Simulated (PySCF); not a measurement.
# GeH4 (germane): DF-CCSD(T)/pc-1 (density fitting, electric field (0, 0, 0.02) a.u.)

Wanted: the energy of GeH4 (germane). 

The calculation is run with PySCF 2.14.0.

6 further runs of the same task are left out: 6 set aside as unsound or not needed.

### 1 The structure to begin with

The species is GeH4 (5 atoms), meant as a singlet with charge 0. SMILES: `[GeH4]`. The coordinates come from a PBE0-D4/def2-TZVP relaxation.

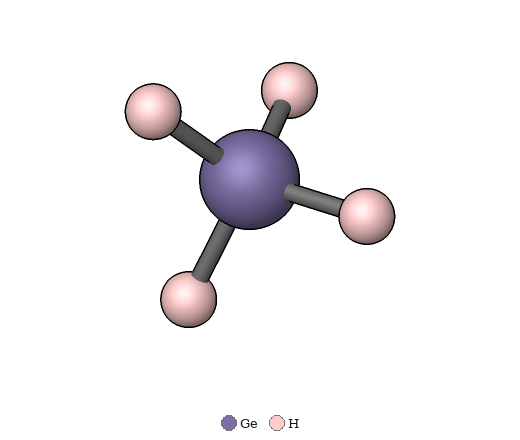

The structure, seen from a chosen angle (germanium purple, hydrogen pink).

### 2 A single-point energy at DF-CCSD(T)/pc-1 (density fitting, electric field (0, 0, 0.02) a.u.)

Contents of input.xyz:

```xyz
5
GeH4
Ge     0.000100     0.000100     0.000000
H      1.148100    -0.756300     0.680600
H     -1.238800    -0.030000     0.904200
H     -0.329200    -0.669100    -1.340600
H      0.419800     1.455400    -0.244100
```

Contents of input.py:

```python
# [GeH4]
import numpy
from pyscf import gto, scf, cc

mol = gto.M(
    atom='input.xyz',
    max_memory=1860,
    verbose=4,
    spin=0,
    basis='pc-1',
    charge=0,
)

mf = scf.RHF(mol)
mf = mf.density_fit()
field = numpy.array([0.0, 0.0, 0.02])  # atomic units
h1 = mf.get_hcore() + numpy.einsum('x,xij->ij', field, mol.intor('int1e_r'))
mf.get_hcore = lambda *args: h1
mf.kernel()

mycc = cc.CCSD(mf, frozen=9).density_fit()
mycc.kernel()
e_t = mycc.ccsd_t()
etot = mycc.e_tot + e_t
print('E(%s) = %.9f' % ('DF-CCSD(T)', etot))
dip = mf.dip_moment()
pop, q = mf.mulliken_pop()
```

Command:

```bash
$ OMP_NUM_THREADS=1 python input.py
```

**Question.** What will come out? Wanted: total energy; HOMO–LUMO gap; correlation energy; (T) correction; T1 diagnostic.

Answer, from the run:

At DF-CCSD(T)/pc-1 (density fitting, electric field (0, 0, 0.02) a.u.), 9 core orbitals frozen:

| quantity | value |
| --- | --- |
| total energy | -2077.72080 Eh |
| HOMO–LUMO gap (Hartree–Fock orbitals) | 16.54 eV |
| correlation energy (9 core orbitals frozen) | -152.7 mEh |
| (T) correction | -3.05 mEh |
| T1 diagnostic | 0.008 |

**Reading.** Mulliken charges of the mean-field density run from -0.17 on H4 to +0.08 on H3. The triples make up 2.0 % of the correlation energy.

**Sources of the measured values.**

All the values below are taken from reference works and serve as general checks on a calculation rather than fine tests.

The Ge-H bond length of the tetrahedral molecule is given as 1.5251 Å, from infrared and Raman spectroscopy [2], and as 1.527 Å [1]. The two differ by about 0.002 Å, so either can serve as the reference for a computed geometry.

The fundamentals from vibrational spectroscopy are ν1 (a1) at 2106 cm⁻¹, ν2 (e) at 930.9 cm⁻¹, ν3 (t2) at 2113.6 cm⁻¹ and ν4 (t2) at 819.3 cm⁻¹ [3]. The antisymmetric stretch is also listed at 2114 cm⁻¹ [1]. In these older values the two stretches lie about 8 cm⁻¹ apart; later high-resolution work puts them closer still, within roughly 1 cm⁻¹, so their order is a poor test of a harmonic calculation. Against a static calculation, zero-point motion lengthens the bond by roughly 0.01 Å, and anharmonicity lowers the stretching fundamentals by roughly 80 cm⁻¹ from their harmonic values.

Soft X-ray absorption shows Ge 3p excitation lines at 124.7 and 129.7 eV [4]. These compare with energies of core-excited states, not with ground-state orbital energies.

The ⁷³Ge NMR shift is −283.7 ppm relative to Me4Ge [5], probably measured in the liquid or in solution rather than in the gas, so it is only a rough guide for the free molecule; a computed counterpart needs the shielding of both molecules at the same level of theory.

Two energies call for caution. The proton affinity, for formation of GeH5⁺, is 166.2 kcal/mol from work of 1980 [6]; it is tied to the scale of its time, and the later scale is higher. The first ionisation potential is listed as 11.33 eV [6], an old onset value well above the adiabatic threshold of about 10.5 eV from later photoionisation work, and it is not a sound reference for an adiabatic calculation.

Sources

[1] a printed reference work, on XH stretching frequencies of simple hydrides
[2] a printed reference work, on gas-phase molecular structures, bond lengths and angles
[3] a printed reference work, on vibrational frequencies of small polyatomic molecules
[4] a printed reference work, on synchrotron absorption and photoionization spectroscopy of molecules
[5] a printed reference work, on NMR chemical shifts of germanium, tin and lead
[6] a printed reference work, on gas-phase ion energetics and ionization potentials

Timing: the PySCF run behind this (5 atoms in its input) needed 1.2 s on one thread of Intel Xeon 6975P-C (Granite Rapids). The host was shared with other jobs, which can slow a run.
